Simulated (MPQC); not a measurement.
**LiBr (SMILES [Li][Br]) at 6 levels**

Aim: a comparison of 6 runs (HF/STO-3G, HF/3-21G, HF/def2-SVP, BP86/def2-SVP, B3LYP/6-31G*, MP2/cc-pVTZ) of LiBr. 

The results are computed with MPQC 2.3.1.

7 further runs of the same task are left out: 3 that didn't finish, 4 set aside as unsound or not needed.

**What is known from experiment.**

**Q: How long is the bond?**
A: The equilibrium Li–Br distance in the gas-phase molecule is $2.17$ Å, a compiled value [4]. The rotational constant of the $X\,^1\Sigma^+$ ground state, compiled from molecular spectroscopy, is $B_e = 0.5554\ \mathrm{cm^{-1}}$ [6]. The two agree if the lithium is $^7\mathrm{Li}$; with $^6\mathrm{Li}$ the constant would be about 15% larger at the same distance.

**Q: What is the vibrational frequency?**
A: The compiled harmonic constant of the ground state is $\omega_e = 563.2\ \mathrm{cm^{-1}}$ [6]. Another reference work gives $563\ \mathrm{cm^{-1}}$ as the fundamental [1]. That label is doubtful, because anharmonicity puts the fundamental several $\mathrm{cm^{-1}}$ below $\omega_e$. A calculated harmonic frequency is best set beside the first value.

**Q: How strong is the bond?**
A: Reference works give a dissociation energy $D_e$ of $423\ \mathrm{kJ/mol}$, to neutral atoms rather than ions [1], a diatomic bond strength of $418\ \mathrm{kJ/mol}$ [2], and an experimental bond energy of $101\ \mathrm{kcal/mol}$ [3]. In common units these span about $5\ \mathrm{kJ/mol}$, so they suit a general comparison better than a fine test.

**Q: How large is the dipole moment?**
A: Compiled gas-phase values are $7.23$ D [4], $7.27$ D [5] and $24.26 \times 10^{-30}\ \mathrm{C\,m}$ [1]. The last equals the second after conversion, and the whole spread is below 1%.

**Q: What is known of the field gradient at bromine?**
A: The $^{79}\mathrm{Br}$ quadrupole coupling has a magnitude of $37.2\ \mathrm{MHz}$ in a compilation from 1955 [7]. This is an old value, and it does not fix the sign of the gradient.

Sources

[1] a printed reference work, on ionic bonding in gas-phase alkali halide molecules
[2] a printed reference work, on melting points, boiling points and bond dissociation energies
[3] a printed reference work, on polar covalence and bond energies of gaseous halides
[4] a printed reference work, on thermodynamic properties and molecular dipole moments tables
[5] a printed reference work, on bond lengths and dipole moments of small molecules
[6] a printed reference work, on spectroscopic constants of diatomic molecules
[7] a printed reference work, on nuclear quadrupole coupling in diatomic halides

This is context; the session makes no direct comparison.

### 1 Starting point

LiBr: 2 atoms, total charge 0, spin state singlet. As SMILES, `[Li][Br]`. The coordinates come from a PBE0-D4/def2-TZVP relaxation.

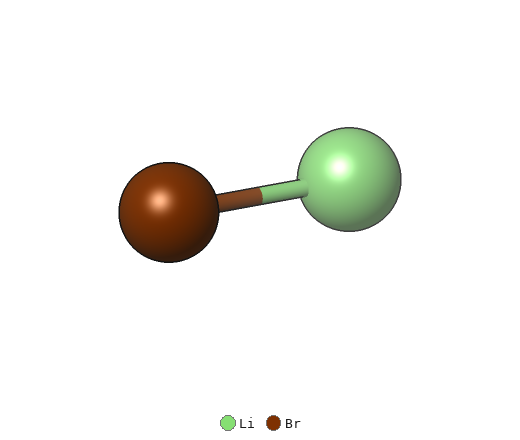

The structure, seen from a chosen angle (lithium green, bromine brown).

### 2 Energy and gradient at HF/STO-3G (run 1)

The input, mol.in:

```
molecule<Molecule>: (
  symmetry = c1
  unit = angstrom
  { atoms geometry } = {
    Li [ -0.910300     0.277700    -0.476100 ]
    Br [ 0.939700    -0.337900     0.480100 ]
  }
)
basis<GaussianBasisSet>: (
  name = "STO-3G"
  molecule = $:molecule
  basisdir = "."
  puream = yes
)
mpqc: (
  checkpoint = no
  savestate = no
  restart = no
  do_energy = yes
  do_gradient = yes
  optimize = no
  mole<CLHF>: (
    molecule = $:molecule
    basis = $:basis
    total_charge = 0
    memory = 1000000000
    print_evals = yes
    maxiter = 120
    value_accuracy = 1e-08
    guess_wavefunction<CLHF>: (
      molecule = $:molecule
      total_charge = 0
      memory = 1000000000
      value_accuracy = 1e-3
      basis<GaussianBasisSet>: (
        name = "3-21G"
        molecule = $:molecule
      )
    )
  )
)
```

The basis set STO-3G is read from a file made from the Basis Set Exchange's data (not shown).

Launch:

```bash
$ mpqc -o mol.out mol.in
```

The program printed:

```text
MPQC: Massively Parallel Quantum Chemistry
[...]
      CLSCF::init: total charge = 0
[...]
      nbasis = 32
[...]
      iter     1 energy = -2565.5058597778 delta = 5.87989e-01
[...]
  LUMO is    20   A =   0.072160
  total scf energy = -2552.0833423533
[...]
Value of the MolecularEnergy: -2552.0833423533
  Gradient of the MolecularEnergy:
      1   -0.0232202211
      2    0.0077266855
      3   -0.0120017165
      4    0.0232202211
      5   -0.0077266855
      6    0.0120017165
  Function Parameters:
    value_accuracy    = 4.053416e-09 (1.000000e-08) (computed)
    gradient_accuracy = 4.053416e-07 (1.000000e-06) (computed)
    hessian_accuracy  = 0.000000e+00 (1.000000e-04)
[...]
      symmetry = c1
[...]
```

It took 0.2 s on 1 thread of Arm Neoverse V2, shared host.

### 3 Energy and forces at HF/3-21G (run 2)

The input, mol.in:

```
% emacs should use -*- KeyVal -*- mode
molecule<Molecule>: (
    symmetry = c1
    unit = angstrom
    { atoms geometry } = {
        Li [ -0.910300 0.277700 -0.476100 ]
        Br [ 0.939700 -0.337900 0.480100 ]
    }
)
basis<GaussianBasisSet>: (
    name = "3-21G"
    molecule = $:molecule
    basisdir = "."
    puream = yes
)
mpqc: (
    checkpoint = no
    savestate = no
    restart = no
    do_energy = yes
    do_gradient = yes
    optimize = no
    mole<CLHF>: (
        molecule = $:molecule
        basis = $:basis
        total_charge = 0
        memory = 1000000000
        print_evals = yes
        maxiter = 120
        value_accuracy = 1e-08
        guess_wavefunction<CLHF>: (
            molecule = $:molecule
            total_charge = 0
            memory = 1000000000
            value_accuracy = 1e-3
            basis<GaussianBasisSet>: (
                name = "STO-3G"
                molecule = $:molecule
            )
        )
    )
)
```

The basis set 3-21G is read from a file made from the Basis Set Exchange's data (not shown).

Launch:

```bash
$ mpqc mol.in > mol.out
```

The program printed:

```text
MPQC: Massively Parallel Quantum Chemistry
[...]
      CLSCF::init: total charge = 0
[...]
      nbasis = 23
[...]
      iter     1 energy = -2551.7789212737 delta = 5.92726e-01
[...]
  LUMO is    20   A =  -0.009689
  total scf energy = -2567.5327423178
[...]
Value of the MolecularEnergy: -2567.5327423178
  Gradient of the MolecularEnergy:
      1    0.0099795059
      2   -0.0033207480
      3    0.0051580560
      4   -0.0099795059
      5    0.0033207480
      6   -0.0051580560
  Function Parameters:
    value_accuracy    = 3.358518e-09 (1.000000e-08) (computed)
    gradient_accuracy = 3.358518e-07 (1.000000e-06) (computed)
    hessian_accuracy  = 0.000000e+00 (1.000000e-04)
[...]
      symmetry = c1
[...]
```

Run time: 0.26 s. Hardware: 1 thread of Arm Neoverse V2, shared host.

Runs 3 to 4 aren't shown in full; the table further down has their settings and results.

### 4 Energy and gradient at B3LYP/6-31G(d) (spherical functions) (run 5)

The input, mol.in:

```
% emacs should use -*- KeyVal -*- mode
molecule<Molecule>: (
  symmetry = c1
  unit = angstrom
  { atoms geometry } = {
    Li [ -0.910300     0.277700    -0.476100 ]
    Br [ 0.939700    -0.337900     0.480100 ]
  }
)
basis<GaussianBasisSet>: (
  name = "6-31G*"
  molecule = $:molecule
  basisdir = "."
  puream = yes
)
mpqc: (
  checkpoint = no
  savestate = no
  restart = no
  do_energy = yes
  do_gradient = yes
  optimize = no
  mole<CLKS>: (
    molecule = $:molecule
    basis = $:basis
    total_charge = 0
    memory = 1000000000
    print_evals = yes
    maxiter = 120
    value_accuracy = 1e-08
    functional<StdDenFunctional>: ( name = "B3LYP" )
    integrator<RadialAngularIntegrator>: ( grid = xfine )
    guess_wavefunction<CLHF>: (
      molecule = $:molecule
      total_charge = 0
      memory = 1000000000
      value_accuracy = 1e-3
      basis<GaussianBasisSet>: (
        name = "STO-3G"
        molecule = $:molecule
      )
    )
  )
)
```

The basis set 6-31G* is read from a file made from the Basis Set Exchange's data (not shown).

Launch:

```bash
$ mpqc -o mol.out mol.in
```

The program printed:

```text
MPQC: Massively Parallel Quantum Chemistry
[...]
      CLSCF::init: total charge = 0
[...]
      nbasis = 23
[...]
      iter     1 energy = -2551.7789212737 delta = 5.92726e-01
[...]
  WARNING: BeckeIntegrationWeight usually uses the atomic maximum
           probability radius, however this is not available for
[...]
  Integrated electron density error = -0.003587070863
  iter     1 energy = -2579.7776580060 delta = 2.85580e-01
[...]
  Integrated electron density error = 0.000002594150
  iter    12 energy = -2581.4766427778 delta = 9.87168e-08
  Integrated electron density error = 0.000002594149
  iter    13 energy = -2581.4766427778 delta = 3.03515e-08
  Integrated electron density error = 0.000002594150
  iter    14 energy = -2581.4766427778 delta = 2.06564e-08
[...]
  LUMO is    20   A =  -0.061721
  total scf energy = -2581.4766427778
[...]
  Integrated electron density error = 0.000002581263
  Total Gradient:
[...]
Value of the MolecularEnergy: -2581.4766427778
  Gradient of the MolecularEnergy:
      1    0.0036105437
      2   -0.0011849278
      3    0.0019155083
      4   -0.0036105437
      5    0.0011849278
      6   -0.0019155083
  Closed Shell Kohn-Sham (CLKS) Parameters:
    Function Parameters:
      value_accuracy    = 3.516039e-09 (1.000000e-08) (computed)
      gradient_accuracy = 3.516039e-07 (1.000000e-06) (computed)
      hessian_accuracy  = 0.000000e+00 (1.000000e-04)
[...]
        symmetry = c1
[...]
```

Run time: 8.1 s. Hardware: 1 thread of Arm Neoverse V2, shared host.

### 5 Energy and gradient at MP2/cc-pVTZ (run 6)

The input, job.in:

```
% emacs should use -*- KeyVal -*- mode
molecule<Molecule>: (
  symmetry = c1
  unit = bohr
  { atoms geometry } = {
    Li [ -1.72021769   0.52477694  -0.89969861 ]
    Br [ 1.77577564  -0.63853846   0.90725751 ]
  }
)
basis<GaussianBasisSet>: (
  name = "cc-pVTZ"
  molecule = $:molecule
  basisdir = "."
  puream = yes
)
mpqc: (
  checkpoint = no
  savestate = no
  restart = no
  do_energy = yes
  do_gradient = yes
  optimize = no
  mole<MBPT2>: (
    molecule = $:molecule
    basis = $:basis
    memory = 1000000000
    method = mp
    nfzc = 9
    reference<CLHF>: (
      molecule = $:molecule
      basis = $:basis
      total_charge = 0
      memory = 1000000000
      print_evals = yes
      maxiter = 120
      value_accuracy = 1e-08
      guess_wavefunction<CLHF>: (
        molecule = $:molecule
        total_charge = 0
        memory = 1000000000
        value_accuracy = 1e-3
        basis<GaussianBasisSet>: (
          name = "STO-3G"
          molecule = $:molecule
        )
      )
    )
  )
)
```

The basis set cc-pVTZ is read from a file made from the Basis Set Exchange's data (not shown).

Launch:

```bash
$ mpqc job.in > job.out
```

The program printed:

```text
MPQC: Massively Parallel Quantum Chemistry
[...]
      CLSCF::init: total charge = 0
[...]
      nbasis = 23
[...]
      iter     1 energy = -2551.7789212400 delta = 5.92726e-01
[...]
  LUMO is    20   A =  -0.011812
  total scf energy = -2579.9989791802
[...]
  MP2 correlation energy [au]:         -0.247509502746
  MP2 energy [au]:                   -2580.246488682920
[...]
Value of the MolecularEnergy: -2580.2464886829
  Gradient of the MolecularEnergy:
      1    0.0015242124
      2   -0.0005071920
      3    0.0007878118
      4   -0.0015242124
      5    0.0005071920
      6   -0.0007878118
[...]
        symmetry = c1
[...]
```

Run time: 86 s. Hardware: 1 thread of Arm Neoverse V2, shared host; peak memory 0.5 GiB.

### 6 The series

| run | level | starting guess | integration grid | energy (Eh) | HOMO energy (eV) | LUMO energy (eV) | HOMO–LUMO gap (eV) | wall time |
| --- | --- | --- | --- | --- | --- | --- | --- | --- |
| 1 | HF/STO-3G | 3-21G | – | -2552.083342 | -7.52 | 1.96 | 9.49 | 0.2 s |
| 2 | HF/3-21G | STO-3G | – | -2567.532742 | -9.26 | -0.26 | 8.99 | 0.26 s |
| 3 | HF/def2-SVP | STO-3G | – | -2579.628765 | -9.35 | -0.09 | 9.26 | 0.62 s |
| 4 | BP86/def2-SVP | STO-3G | xfine | -2581.699716 | -5.37 | -1.69 | 3.68 | 5.4 s |
| 5 | B3LYP/6-31G* (spherical functions) | STO-3G | xfine | -2581.476643 | -6.48 | -1.68 | 4.80 | 8.1 s |
| 6 | MP2/cc-pVTZ | STO-3G | – | -2580.246489 | -9.59 | -0.32 | 9.27 | 86 s |

### 7 What came out

```
                                          quantity           value
                               run 6: total energy  -2580.24649 Eh
        run 6: HOMO energy (Hartree–Fock orbitals)        -9.59 eV
        run 6: LUMO energy (Hartree–Fock orbitals)        -0.32 eV
      run 6: HOMO–LUMO gap (Hartree–Fock orbitals)         9.27 eV
run 6: correlation energy (9 core orbitals frozen)      -247.5 mEh
                   run 6: largest force on an atom      0.092 eV/Å
```

What this shows: Over runs 1, 2, 3, 4, 5 the HOMO–LUMO gap runs from 3.68 eV (BP86/def2-SVP) to 9.49 eV (HF/STO-3G). The two ends differ in method and basis. Totals of different functionals can't be ranked against each other. In run 1 the basis is minimal, so the values are rough. All runs together took 1.7 min, the longest 86 s.
